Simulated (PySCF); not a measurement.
# HF/def2-TZVP run of SiH3Br (SMILES [SiH3]Br)

We compute a geometry optimisation of SiH3Br. The job is set up through a Python script.

The results are computed with PySCF 2.14.0.

2 further runs of the same task are left out: 2 set aside as unsound or not needed.

## 1. Starting point

SiH3Br has 5 atoms, charge 0, and is taken as a singlet. As SMILES, `[SiH3]Br`. The coordinates come from a PBE0-D4/def2-TZVP relaxation. The run starts from this shape.

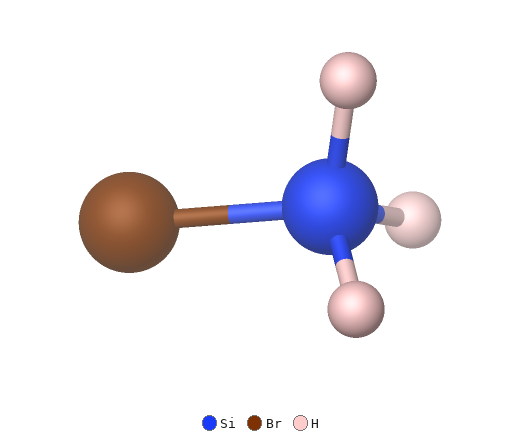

Viewed from a chosen angle; silicon blue, bromine brown, hydrogen pink.

## 2. A structure relaxation at HF/def2-TZVP

run.py

```python
from pyscf import gto, scf
from pyscf.geomopt.geometric_solver import kernel as optimise

mol = gto.Mole()
mol.atom = '''
Si  -0.147420   0.056100  -0.043220
Br   1.853020  -0.705130   0.543250
H   -1.064550  -0.105170   1.107850
H   -0.625550  -0.731350  -1.202270
H   -0.015510   1.485560  -0.405610
'''
mol.max_memory = 1860
mol.basis = 'def2-tzvp'
mol.verbose = 3
mol.build()

hf = scf.RHF(mol)
hf.conv_tol = 1e-10
converged, mol_eq = optimise(hf, maxsteps=60, convergence_set='GAU_TIGHT')
print('converged:', converged)
print(mol_eq.tostring())

hf.reset(mol_eq)
mol = mol_eq
hf.kernel()
if not hf.converged:
    hf = hf.newton().run(hf.mo_coeff, hf.mo_occ)
etot = hf.e_tot
print('Final energy', etot)
```

Run with:

```sh
$ OMP_NUM_THREADS=1 python run.py
```

**Question.** What will come out? Wanted: total energy at the end; dipole moment; HOMO energy; LUMO energy; HOMO–LUMO gap.

Computed results:

Level: HF/def2-TZVP.

```
               quantity           value
total energy at the end  -2863.14910 Eh
          dipole moment          1.63 D
            HOMO energy       -11.40 eV
            LUMO energy         2.80 eV
          HOMO–LUMO gap        14.20 eV
```

In words: At the final geometry: Bond lengths: Si1–Br2 2.232 Å, Si1–H3 1.468 Å, Si1–H4 1.468 Å, Si1–H5 1.468 Å. Angles: Br2–Si1–H3 108.2°, Br2–Si1–H4 108.2°, Br2–Si1–H5 108.2°, H3–Si1–H4 110.7°, H3–Si1–H5 110.7°, H4–Si1–H5 110.7°. The optimisation took 4 steps and changed the energy by -0.006 eV.

**Sources of the measured values.**

All values here refer to gaseous SiH₃Br and are taken from reference compilations.

Microwave spectroscopy gives the Si–Br bond length. One compilation lists 2.210 Å [4]; another lists 2.209 Å [3], an old value that is labelled as an equilibrium length but is probably an effective one. An effective length includes zero-point motion and would normally exceed the minimum-energy distance by a few thousandths of an ångström, more than the difference between the two entries.

Four of the molecule's six fundamentals, all from vibrational spectroscopy, are given here. The two Si–H stretches nearly coincide, with the symmetric ν₁ (a₁) at 2200 cm⁻¹ and the degenerate ν₄ (e) at 2196 cm⁻¹ [2]. The symmetric SiH₃ deformation ν₂ (a₁) lies at 930 cm⁻¹, and the Si–Br stretch ν₃ (a₁) at 430 cm⁻¹ [2]. These are observed transitions, not harmonic frequencies. Anharmonicity matters most for the Si–H stretches, whose harmonic wavenumbers lie higher by roughly 80 cm⁻¹, far more than the separation of ν₁ and ν₄.

Gas-phase measurement of the electric dipole moment gives a total of 1.33 ± 0.03 D [1].

Photoelectron spectroscopy of the gas gives a Si 2p binding energy of 108.0 eV [5], quoted as one energy for the 2p level as a whole.

Sources

[1] a printed reference work, on gas-phase electric dipole moments of inorganic molecules
[2] a printed reference work, on vibrational frequencies of small polyatomic molecules
[3] a printed reference work, on microwave rotational spectra and molecular bond lengths
[4] a printed reference work, on gas-phase molecular structures of inorganic molecules
[5] a printed reference work, on core-level binding energies from photoelectron spectroscopy

Run time: the PySCF run behind this (5 atoms in its input) took 56 s of wall time on one thread of Arm Neoverse V1. The host was shared, so the time is rough.
